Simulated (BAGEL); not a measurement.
**HF/3-21G (density fitting with qzvpp-jkfit) run of GeF2 (SMILES [F][Ge][F])**

What is the vertical singlet–triplet gap of GeF2 at HF/3-21G (density fitting with qzvpp-jkfit)? 

Program for the calculation: BAGEL 1.2.2.

8 further runs of the same task are left out: 4 that didn't finish, 4 set aside as unsound or not needed. Runs told in other sessions of the task aren't counted.

**Experimental background.**

Gas-phase and matrix data for the germanium difluoride molecule, GeF₂

All values here are compiled in reference works and describe the single GeF₂ molecule, not the solid difluoride. The structure is the best established part. Microwave spectroscopy of the gas gives an equilibrium Ge–F bond length of 1.7321 Å [3] and an equilibrium F–Ge–F angle of 97.17° [3] or 97.15° [4]. Being equilibrium parameters, they can be set directly beside a computed energy minimum. The electric dipole moment of the gas-phase molecule is 2.61 D [2].

The electronic origin T₀₀ of the lowest-lying ³B₁ state, measured from the ¹A₁ ground state by electronic spectroscopy of the gas, is 30582.7 cm⁻¹ [5]. It connects the vibrational ground levels of the two states and is neither a vertical excitation energy nor a difference between potential minima.

For the molecule held in a matrix, two sets of stretching wavenumbers are compiled. One places the symmetric stretch ν₁ at 692 cm⁻¹ and the antisymmetric stretch ν₃ at 663 cm⁻¹ [6]; the other has 685 and 655 cm⁻¹ [7]. The sets differ by 7 to 8 cm⁻¹, but in both the symmetric stretch is the higher of the two. The bend ν₂ is given as 263 cm⁻¹ [7], a value that may come from gas-phase work rather than from a matrix. Anharmonicity lowers the observed stretching fundamentals by roughly 1% relative to computed harmonic wavenumbers.

The enthalpy of formation of the gas from the elements at 298 K is −574 ± 20 kJ/mol [1]. An uncertainty of that size, about 0.2 eV per molecule, allows only a coarse check on computed energies.

Sources

[1] a printed reference work, on enthalpies of formation of free radicals
[2] a printed reference work, on electric dipole moments of small molecules
[3] a printed reference work, on gas-phase molecular structures, bond lengths and angles
[4] a printed reference work, on gas-phase structures of small inorganic molecules
[5] a printed reference work, on spectroscopy of triatomic heavy carbene analogs
[6] a printed reference work, on vibrational frequencies of triatomic metal halide molecules
[7] a printed reference work, on vibrational frequencies of triatomic metal halides

The runs below aren't set against these values.

### 1 Starting point

GeF2: 3 atoms, total charge 0, spin state singlet. SMILES: `[F][Ge][F]`. The shape is that of a PBE0-D4/def2-TZVP optimisation.

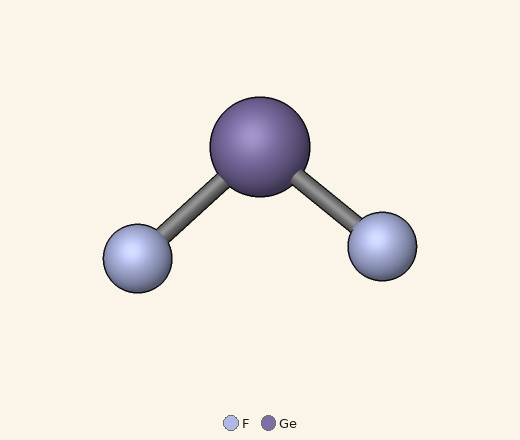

The structure, seen from a chosen angle (fluorine light blue, germanium purple).

### 2 A single-point energy at HF/3-21G (density fitting with qzvpp-jkfit)

input.json

```json
{ "bagel": [

{
  "title": "molecule",
  "basis": "3-21g",
  "df_basis": "qzvpp-jkfit",
  "angstrom": "true",
  "geometry": [
    { "atom": "F", "xyz": [      -0.675900,      -1.101800,      -0.497500 ] },
    { "atom": "Ge", "xyz": [       0.637500,      -0.295200,       0.320200 ] },
    { "atom": "F", "xyz": [       0.027600,       1.332100,       0.164100 ] }
  ]
},

{
  "title": "hf"
},

{
  "title": "print",
  "file": "orbitals.molden",
  "orbitals": "true"
}

]}
```

Launch:

```bash
$ BAGEL_NUM_THREADS=1 BAGEL input.json > input.out
```

The log of the run:

```text
* using 1 threads per process

  ===============================================================
  ===============================================================

  *** Geometry ***

  { "atom" : "F", "xyz" : [     -1.277266,     -2.082100,     -0.940139 ] },
  { "atom" : "Ge", "xyz" : [      1.204700,     -0.557847,      0.605090 ] },
  { "atom" : "F", "xyz" : [      0.052156,      2.517304,      0.310104 ] },

  Number of auxiliary basis functions:      420

  Since a DF basis is specified, we compute 2- and 3-index integrals:
    o Being stored without compression. Storage requirement is 0.005 GB

  Number of basis functions:       40
  Number of electrons      :       50

    * METHOD: MOLECULE                             0.12

  *** RHF ***

  === Nuclear Repulsion ===
   191.0627176034

      * DIIS with orbital gradients will be used.

  === RHF iteration (3-21g) ===
      0      -2263.04785047          0.03704475           0.03
      1      -2263.16956032          0.02497507           0.03
      2      -2263.23635599          0.00123530           0.03
      3      -2263.23708596          0.00035368           0.03
      4      -2263.23714729          0.00008821           0.03
      5      -2263.23715060          0.00001413           0.03
      6      -2263.23715067          0.00000258           0.03
      7      -2263.23715068          0.00000091           0.03
      8      -2263.23715068          0.00000019           0.03
      9      -2263.23715068          0.00000007           0.03
     10      -2263.23715068          0.00000002           0.03
     11      -2263.23715068          0.00000001           0.03
    * SCF iteration converged.

    * Permanent dipole moment:
           (   -0.871989,     0.372158,    -0.441496) a.u.

    * METHOD: HF                                   0.47

    * METHOD: PRINT                                0.00

  ===============================================================
```

Run time: 0.73 s. Hardware: 1 thread of Arm Neoverse V1, shared host.

### 3 The triplet, same level

input.json, as its differences from that of step 2:

```diff
@@ -6,3 +6,3 @@
   "df_basis": "qzvpp-jkfit",
-  "angstrom": "true",
+  "angstrom": true,
   "geometry": [
@@ -14,11 +14,5 @@
 
-{
-  "title": "hf"
-},
+{ "title": "uhf", "nopen": 2 },
 
-{
-  "title": "print",
-  "file": "orbitals.molden",
-  "orbitals": "true"
-}
+{ "title": "print", "file": "orbitals.molden", "orbitals": true }
```

Launch:

```bash
$ BAGEL_NUM_THREADS=1 BAGEL input.json > input.out
```

The log of the run:

```text
* using 1 threads per process

  ===============================================================
  ===============================================================

  *** Geometry ***

  { "atom" : "F", "xyz" : [     -1.277266,     -2.082100,     -0.940139 ] },
  { "atom" : "Ge", "xyz" : [      1.204700,     -0.557847,      0.605090 ] },
  { "atom" : "F", "xyz" : [      0.052156,      2.517304,      0.310104 ] },

  Number of auxiliary basis functions:      420

  Since a DF basis is specified, we compute 2- and 3-index integrals:
    o Being stored without compression. Storage requirement is 0.005 GB

  Number of basis functions:       40
  Number of electrons      :       50

    * METHOD: MOLECULE                             0.13

  *** Open-shell HF ***

  === Nuclear Repulsion ===
   191.0627176034

      * DIIS with orbital gradients will be used.

  === UHF iteration (3-21g) ===
      0      -2262.93685703          0.06702535           0.07
      1      -2263.06485261          0.04424315           0.07
      2      -2263.10437364          0.02638701           0.07
      3      -2263.12432295          0.00103345           0.07
      4      -2263.12460957          0.00019238           0.06
      5      -2263.12461983          0.00003276           0.07
      6      -2263.12462043          0.00000865           0.06
      7      -2263.12462054          0.00000449           0.06
      8      -2263.12462057          0.00000266           0.06
      9      -2263.12462058          0.00000089           0.06
     10      -2263.12462058          0.00000043           0.06
     11      -2263.12462058          0.00000023           0.06
     12      -2263.12462058          0.00000010           0.06
     13      -2263.12462058          0.00000004           0.07
     14      -2263.12462058          0.00000001           0.06
     15      -2263.12462058          0.00000000           0.06
    * SCF iteration converged.

    * S^2 (UHF) is 2.0058

    * Permanent dipole moment:
           (   -1.404134,     0.599189,    -0.710934) a.u.

    * METHOD: UHF                                  1.17

    * METHOD: PRINT                                0.00

  ===============================================================
```

It took 1.4 s on 1 thread of Arm Neoverse V1, shared host.

### 4 Outcome

At HF/3-21G (density fitting with qzvpp-jkfit):

| quantity | value |
| --- | --- |
| singlet: total energy | -2263.23715 Eh |
| singlet: dipole moment | 2.66 D |
| singlet: HOMO energy | -11.15 eV |
| singlet: LUMO energy | 0.73 eV |
| singlet: HOMO–LUMO gap | 11.88 eV |
| triplet: total energy | -2263.12462 Eh |
| triplet: dipole moment | 4.28 D |
| triplet: ⟨S²⟩ | 2.006 |
| vertical energy of the triplet above the singlet | 3.062 eV |

**Reading.** At this shape the triplet lies 3.06 eV (295 kJ/mol) above the singlet.
